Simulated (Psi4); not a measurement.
# BCl3 (boron trichloride), step by step

We compute a geometry optimisation (wB97X-D/6-31+G*), then vibrational wavenumbers of BCl3 (boron trichloride). The job is set up through an ASE script.

Program for the calculation: Psi4 1.11.

**Experimental background.**

Boron trichloride is a planar, trigonal molecule (D₃h) in which three equal B–Cl σ bonds are supplemented by π donation from chlorine into the otherwise empty boron p orbital.

The bond length from gas electron diffraction is 1.742 Å [6]. An older compiled value, 1.72 ± 0.01 Å [5], is short against the modern distance of about 1.74 Å, and the diffraction value is to be preferred. Being averaged over vibration, the latter exceeds the equilibrium distance by some thousandths of an ångström, which matters at the precision quoted.

The π system and the chlorine lone pairs appear in compiled ultraviolet photoelectron data for the gas. The first ionisation, from the in-plane lone-pair orbital 1a₂′, has an adiabatic energy of 11.64 ± 0.02 eV and a vertical energy of 11.73 ± 0.01 eV [4]. For the band assigned to 1e″, the out-of-plane lone pairs, the corresponding energies are 12.19 ± 0.04 and 12.39 ± 0.02 eV [4]; this assignment is disputed, and another study gives the band to the in-plane orbital 3e′. The π-bonding orbital 1a₂″ follows at 14.22 ± 0.02 eV adiabatic and 14.42 ± 0.01 eV vertical [4]. The vertical energies are the ones to set beside a calculation that keeps the cation at the neutral geometry; the adiabatic ones call for a relaxed cation.

The strength of the bonds is reflected in the enthalpy of formation of the gas from the elements, compiled as −96.5 kcal/mol at 298 K [1, 2]. The value of −403.76 kJ/mol in another reference work [3] is the same figure in other units, so the three entries are best counted as one.

Sources

[1] a printed reference work, on thermochemical data for barium, beryllium, bismuth, boron compounds
[2] a printed reference work, on standard thermodynamic properties of inorganic and organic compounds
[3] a printed reference work, on standard thermodynamic data of inorganic and organic substances
[4] a printed reference work, on ultraviolet photoelectron ionization energies of small molecules
[5] a printed reference work, on bond lengths and angles of inorganic molecules
[6] a printed reference work, on gas-phase structures of small inorganic molecules

This is context; the session makes no direct comparison.

## Step 1: Starting point

BCl3: 4 atoms, total charge 0, spin state singlet. SMILES: `ClB(Cl)Cl`. Geometry: relaxed at GFN2-xTB. The run starts from this shape.

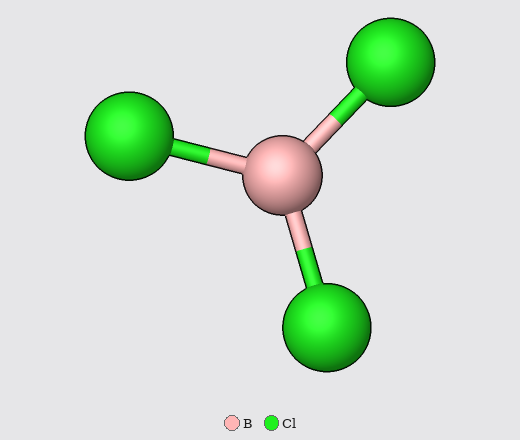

Viewed from a chosen angle; boron pink, chlorine green.

## Step 2: A structure relaxation at wB97X-D/6-31+G(d) (density fitting, Cartesian functions) (run 1)

run_ase.py reads:

```python
import numpy as np
from ase.calculators.psi4 import Psi4
from ase import Atoms
from ase.optimize import BFGS

a = Atoms(['B', 'Cl', 'Cl', 'Cl'], positions=[
    [0.000530, 0.000400, 0.004030],
    [1.722160, -0.027500, 0.011870],
    [-0.837250, 1.505610, -0.018540],
    [-0.885440, -1.478510, 0.002640],
])
calc = Psi4(atoms=a, method='wb97x-d', basis='6-31+G*', memory='1600MB', num_threads=1, charge=0, multiplicity=1, label='bcl3')
a.calc = calc

opt = BFGS(a)
done = opt.run(fmax=0.05, steps=60)
print('converged:', done)
for s, p in zip(a.symbols, a.positions):
    print(f'{s:2s} {p[0]:12.6f} {p[1]:12.6f} {p[2]:12.6f}')
```

Run with:

```bash
$ python run_ase.py
```

bcl3.dat:

```text
[...]
  Running in c1 symmetry.
[...]
  Nuclear repulsion =  229.026194662578803
[...]
  Multiplicity = 1
[...]
  Nalpha       = 28
  Nbeta        = 28
[...]
    Number of basis functions: 88
[...]
   @DF-RKS iter   1: -1405.48009786281432   -1.41595e-01   2.57814e-03 ADIIS/DIIS
[...]
   @DF-RKS iter  10: -1405.50704713416985   -6.82121e-13   2.91415e-09 DIIS
[...]
    Orbital Energies [Eh]
    ---------------------
    Doubly Occupied:
       1A   -101.746137     2A   -101.746089     3A   -101.746058
       4A     -9.618566     5A     -9.618514     6A     -9.618479
       7A     -7.365120     8A     -7.365070     9A     -7.365035
      10A     -7.359369    11A     -7.359316    12A     -7.359283
      13A     -7.357521    14A     -7.357470    15A     -7.357435
      16A     -7.025701    17A     -1.004944    18A     -0.953183
      19A     -0.953099    20A     -0.628318    21A     -0.550445
      22A     -0.550388    23A     -0.504996    24A     -0.441554
      25A     -0.441551    26A     -0.434576    27A     -0.434524
      28A     -0.407267
[...]
  @DF-RKS Final Energy: -1405.50704713416985
   => Energetics <=
    Nuclear Repulsion Energy =            229.0261946625788028
    One-Electron Energy =               -2395.1222190331845923
    Two-Electron Energy =                 825.4078844430922572
    DFT Exchange-Correlation Energy =     -64.8184314328801605
    Empirical Dispersion Energy =          -0.0004757737762054
    VV10 Nonlocal Energy =                  0.0000000000000000
    Total Energy =                      -1405.5070471341698521
[...]
 Multipole Moments:
 ------------------------------------------------------------------------------------
     Multipole            Electronic (a.u.)      Nuclear  (a.u.)        Total (a.u.)
 ------------------------------------------------------------------------------------
 L = 1.  Multiply by 2.5417464519 to convert [e a0] to [Debye]
 Dipole X            :         -0.0009994            0.0001440           -0.0008553
 Dipole Y            :         -0.0006292            0.0000739           -0.0005553
 Dipole Z            :          0.0038078           -0.0019765            0.0018313
 Magnitude           :                                                    0.0020961
[...]
  -Total Gradient:
     Atom            X                  Y                   Z
    ------   -----------------  -----------------  -----------------
       1       -0.000187354198    -0.000129043715     0.000480426459
       2       -0.000327282384    -0.000006017873    -0.000166059392
       3        0.000186793620    -0.000361209326    -0.000158371991
       4        0.000255737201     0.000413728774    -0.000163918027
[...]
```

The script printed:

```text
Step     Time          Energy          fmax
BFGS:    0 hh:mm:ss   -38245.766270        0.770380
BFGS:    1 hh:mm:ss   -38245.785886        0.404021
BFGS:    2 hh:mm:ss   -38245.794820        0.027334
converged: True
B     -0.000192    -0.000095     0.002471
Cl     1.745525    -0.027866     0.012577
Cl    -0.848430     1.525633    -0.018232
Cl    -0.896953    -1.497684     0.003221
```

Run time: 20 s. Hardware: 1 thread of AMD EPYC 7B13 (Zen 3), shared host; peak memory 0.55 GiB.

The path in brief:

```
step  energy from the first frame kept (eV)  largest force (eV/Å)
   0                                 0.0000                0.7704
   1                                -0.0196                0.4040
   2                                -0.0285                0.0273
```

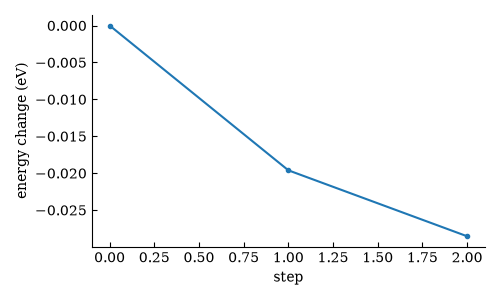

Energy along the run.

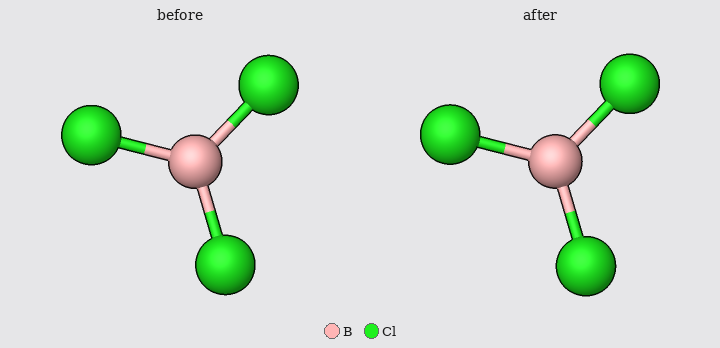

Before and after, at one scale.

After the run. Bond lengths: B1–Cl2 1.746 Å, B1–Cl3 1.746 Å, B1–Cl4 1.746 Å. Angles: Cl2–B1–Cl3 120.0°, Cl2–B1–Cl4 120.0°, Cl3–B1–Cl4 120.0°.

## Step 3: Vibrational wavenumbers at wB97X-D/6-31+G(d) (density fitting, Cartesian functions) (run 2)

bcl3.xyz reads:

```xyz
4
BCl3
B     -0.000326    -0.000194     0.002137
Cl     1.745391    -0.027965     0.012244
Cl    -0.848564     1.525534    -0.018565
Cl    -0.897087    -1.497783     0.002887
```

run_ase.py reads:

```python
import numpy as np
from ase.calculators.psi4 import Psi4
from ase.io import read
from ase.vibrations import Vibrations

mol = read('bcl3.xyz')
calc = Psi4(atoms=mol, method='wb97x-d', basis='6-31+G*', memory='1600MB', num_threads=1, charge=0, multiplicity=1, label='calc', reference='rks')
mol.calc = calc

vib = Vibrations(mol, delta=0.02)
vib.run()
vib.summary()
```

Run with:

```bash
$ python run_ase.py
```

calc.dat:

```text
[...]
  Running in c1 symmetry.
[...]
  Nuclear repulsion =  229.020826845065812
[...]
  Multiplicity = 1
[...]
  Nalpha       = 28
  Nbeta        = 28
[...]
    Number of basis functions: 88
[...]
   @DF-RKS iter   1: -1405.48009914312934   -1.41723e-01   2.57822e-03 DIIS/ADIIS
[...]
   @DF-RKS iter  10: -1405.50705099137076   -3.41061e-12   2.94162e-09 DIIS
[...]
    Orbital Energies [Eh]
    ---------------------
    Doubly Occupied:
       1A   -101.746115     2A   -101.746108     3A   -101.746055
       4A     -9.618541     5A     -9.618532     6A     -9.618476
       7A     -7.365098     8A     -7.365089     9A     -7.365031
      10A     -7.359346    11A     -7.359334    12A     -7.359281
      13A     -7.357493    14A     -7.357487    15A     -7.357431
      16A     -7.025700    17A     -1.004932    18A     -0.953170
      19A     -0.953103    20A     -0.628314    21A     -0.550430
      22A     -0.550389    23A     -0.504987    24A     -0.441556
      25A     -0.441543    26A     -0.434569    27A     -0.434527
      28A     -0.407269
[...]
  @DF-RKS Final Energy: -1405.50705099137076
   => Energetics <=
    Nuclear Repulsion Energy =            229.0208268450658124
    One-Electron Energy =               -2395.1116907389287007
    Two-Electron Energy =                 825.4027004108618257
    DFT Exchange-Correlation Energy =     -64.8184116753110402
    Empirical Dispersion Energy =          -0.0004758330588591
    VV10 Nonlocal Energy =                  0.0000000000000000
    Total Energy =                      -1405.5070509913707610
[...]
 Multipole Moments:
 ------------------------------------------------------------------------------------
     Multipole            Electronic (a.u.)      Nuclear  (a.u.)        Total (a.u.)
 ------------------------------------------------------------------------------------
 L = 1.  Multiply by 2.5417464519 to convert [e a0] to [Debye]
 Dipole X            :         -0.0008622            0.0001441           -0.0007180
 Dipole Y            :         -0.0002503            0.0000739           -0.0001765
 Dipole Z            :         -0.0039310            0.0020386           -0.0018924
 Magnitude           :                                                    0.0020318
[...]
  -Total Gradient:
     Atom            X                  Y                   Z
    ------   -----------------  -----------------  -----------------
       1       -0.000115316707    -0.000109013760    -0.000495116027
       2       -0.000385081430     0.000010998437     0.000167205634
       3        0.000246985533    -0.000374895211     0.000172003127
       4        0.000230158313     0.000335101582     0.000167590450
[...]
```

Standard output:

```text
---------------------
  #    meV     cm^-1
---------------------
  0    3.3i     26.6i
  1    2.8i     22.3i
  2    0.9i      7.4i
  3    0.4       3.4
  4    2.3      18.6
  5    3.8      31.0
  6   32.4     261.6
  7   32.5     262.3
  8   56.7     457.4
  9   59.6     480.4
 10  122.5     987.9
 11  122.6     988.8
---------------------
Zero-point energy: 0.216 eV
```

Wall time 2.4 min (1 thread of AMD EPYC 7B13 (Zen 3), shared host); peak memory 0.88 GiB.

## Step 4: Summary of results

| quantity | value |
| --- | --- |
| run 1, wB97X-D/6-31+G*: total energy at the end | -1405.50705 Eh |
| run 1, wB97X-D/6-31+G*: dipole moment | 0.01 D |
| run 1, wB97X-D/6-31+G*: HOMO energy | -11.08 eV |
| run 1, wB97X-D/6-31+G*: LUMO energy | -0.01 eV |
| run 1, wB97X-D/6-31+G*: HOMO–LUMO gap | 11.08 eV |
| run 1, wB97X-D/6-31+G*: dispersion energy | -1.25 kJ/mol |

In words: The optimisation (run 1, wB97X-D/6-31+G*) took 2 steps and changed the energy by -0.029 eV.
